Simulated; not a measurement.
**PH (SMILES [PH]): UBCCD(T)/cc-pVDZ**

Aim: the energy change on altering one bond length of PH at UBCCD(T)/cc-pVDZ, from 2 runs. 

The calculation is run with an electronic-structure code.

57 further runs of the same task are left out: 57 set aside as unsound or not needed.

**Experimental background.**

The values here are for the free PH radical in the gas phase and its deuterated form PD, all taken from reference works. For the X ³Σ⁻ ground state, an equilibrium P–H bond length of 1.422 Å is tabulated [2]. Rotational analysis of the emission bands of ³¹P²H gives r₀ = 1.429 Å in the same state and 1.461 Å in the excited A ³Π state [3], so the bond lengthens by 0.032 Å on excitation. The r₀ values are effective lengths for the lowest vibrational level and include zero-point motion, which makes them longer than the equilibrium length by roughly 0.01 Å.

The rotational constants B₀, from the electronic emission spectrum, are 8.412 cm⁻¹ (X ³Σ⁻) and 8.025 cm⁻¹ (A ³Π) for ³¹P¹H, and 4.363 and 4.175 cm⁻¹ for the same two states of ³¹P²H [3]. Deuteration nearly halves B₀ because it almost doubles the reduced mass, while the drop from X to A in both isotopologues reflects the longer bond of the excited state. These constants also refer to the lowest vibrational level, and so lie slightly below the equilibrium constants.

The harmonic frequency ωₑ of the ground state is tabulated as 2380 cm⁻¹ [2], but this is an old value, and later measurements give about 2365 cm⁻¹. The electron affinity of the neutral radical is 1.03 eV [1].

Sources

[1] a printed reference work, on molecular dipole moments, polarizabilities and electron affinities
[2] a printed reference work, on ab initio calculations of small molecule properties
[3] a printed reference work, on spectroscopic constants of diatomic molecules

The runs below aren't set against these values.

### Step 1. The system as given

PH: 2 atoms, total charge 0, spin state triplet. SMILES: `[PH]`. The shape is that of a GFN2-xTB optimisation.

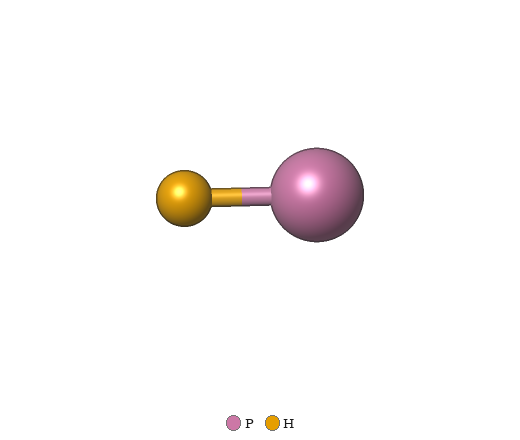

The structure, seen from a chosen angle (phosphorus pink, hydrogen amber).

### Step 2. The energy at UBCCD(T)/cc-pVDZ

Input file job.yaml:

```yaml
crystal:
  periodic: [false, false, false]
  atoms:
    - {symbol: P, position_ang: [0.000000, 0.000000, 0.000000]}
    - {symbol: H, position_ang: [0.000000, 0.000000, 1.399070]}
basis:
  gaussian:
    orbitals: cc-pVDZ
magnetization:
  spin_polarized: true
  initial_magnetization: 2
correlation:
  method: bccd_t
  frozen_orbitals: {H: 0, P: 5}
accuracy: high
scf:
  omitted_lower_state_checks: [cluster_reference, increment]
```

Started as:

```
$ dft run job.yaml --threads 1 --pin off --max-ram 2610MiB --events-out events.jsonl --progress --plain --runs-dir runs
```

Standard output, shortened:

```text
Warning: RAYON_NUM_THREADS=1 ignored (pool sized by the plan → 1); use --threads N
Functional definition: HF
  name "HF"
[...]
414 factors; integrals over basis functions are off by at most 2.8e-9 eV
[...]
mean field -9286.86119113 eV, -341.2858539134 hartree, gradient 4.9e-8 eV, S^2 2.021512; 0 other end points of the search recorded, 0 dependent functions left out
5 core orbitals not correlated: weight in the atoms' cores, before any rotation towards them, 1.000 or more for the frozen orbitals, at most 0.000 for the correlated occupied ones
reference -9286.86119113 eV, -341.2858539134 hartree; 4, 2 occupied and 14, 16 virtual orbitals, 414 factors
second order -2.22631761 eV of doubles, -0.00000000 eV of singles
cycle   1  -2.67705003 eV  change   -4.5e-1 eV  update   5.0e-2
[...]
cycle  20  -2.84068975 eV  change  -1.5e-11 eV  update  2.3e-10
perturbative correction -0.05345680 eV, -0.0019645010 hartree
Total energy: -9289.75533768 eV, -341.3922118374 hartree
Checks for a lower state left out: cluster_reference, increment
```

It took 0.5 s on 1 thread of Arm Neoverse V1, shared host.

### Step 3. The distorted shape at the same level

Input file job.yaml:

```yaml
crystal:
  periodic: [false, false, false]
  atoms:
    - {symbol: P, position_ang: [0.000000, 0.000000, -0.349730]}
    - {symbol: H, position_ang: [0.000000, 0.000000, 1.399070]}
basis:
  gaussian: {orbitals: cc-pVDZ}
scf: {omitted_lower_state_checks: [cluster_reference, increment]}
accuracy: high
magnetization: {spin_polarized: true, initial_magnetization: 2}
correlation: {method: bccd_t, frozen_orbitals: {H: 0, P: 5}}
```

Started as:

```
$ dft run job.yaml --threads 1 --pin off --max-ram 2610MiB --events-out events.jsonl --progress --plain --runs-dir runs
```

Standard output, shortened:

```text
Warning: RAYON_NUM_THREADS=1 ignored (pool sized by the plan → 1); use --threads N
[... 2 set-up lines as earlier in the session ...]
[...]
410 factors; integrals over basis functions are off by at most 2.8e-9 eV
[...]
mean field -9286.14962434 eV, -341.2597043163 hartree, gradient 3.0e-8 eV, S^2 2.034804; 0 other end points of the search recorded, 0 dependent functions left out
5 core orbitals not correlated: weight in the atoms' cores, before any rotation towards them, 1.000 or more for the frozen orbitals, at most 0.000 for the correlated occupied ones
reference -9286.14962434 eV, -341.2597043163 hartree; 4, 2 occupied and 14, 16 virtual orbitals, 410 factors
second order -2.30066175 eV of doubles, -0.00000000 eV of singles
cycle   1  -2.78106850 eV  change   -4.8e-1 eV  update   5.9e-2
[...]
cycle  22  -2.98971148 eV  change   6.2e-10 eV  update  7.0e-10
perturbative correction -0.07256713 eV, -0.0026667927 hartree
Total energy: -9289.21190295 eV, -341.3722409795 hartree
Checks for a lower state left out: cluster_reference, increment
```

It took 0.52 s on 1 thread of Arm Neoverse V1, shared host.

### Step 4. Results

Level: UBCCD(T)/cc-pVDZ, 5 core orbitals frozen.

| quantity | value |
| --- | --- |
| first shape: total energy | -341.39221 Eh |
| first shape: correlation energy (5 core orbitals frozen) | -106.4 mEh |
| first shape: (T) correction | -1.96 mEh |
| first shape: ⟨S²⟩ of the reference determinant | 2.022 |
| distorted shape: total energy | -341.37224 Eh |
| distorted shape: correlation energy (5 core orbitals frozen) | -112.5 mEh |
| distorted shape: (T) correction | -2.67 mEh |
| distorted shape: ⟨S²⟩ of the reference determinant | 2.035 |
| energy change with the P1–H2 bond stretched from 1.399 to 1.749 Å | 0.543 eV |

With the P1–H2 bond stretched from 1.399 to 1.749 Å the energy rises by 0.54 eV (52.4 kJ/mol). The first shape isn't relaxed at this level, so the change isn't measured from a minimum. The triples (first shape) make up 1.8 % of the correlation energy. The triples (distorted shape) make up 2.4 % of the correlation energy.
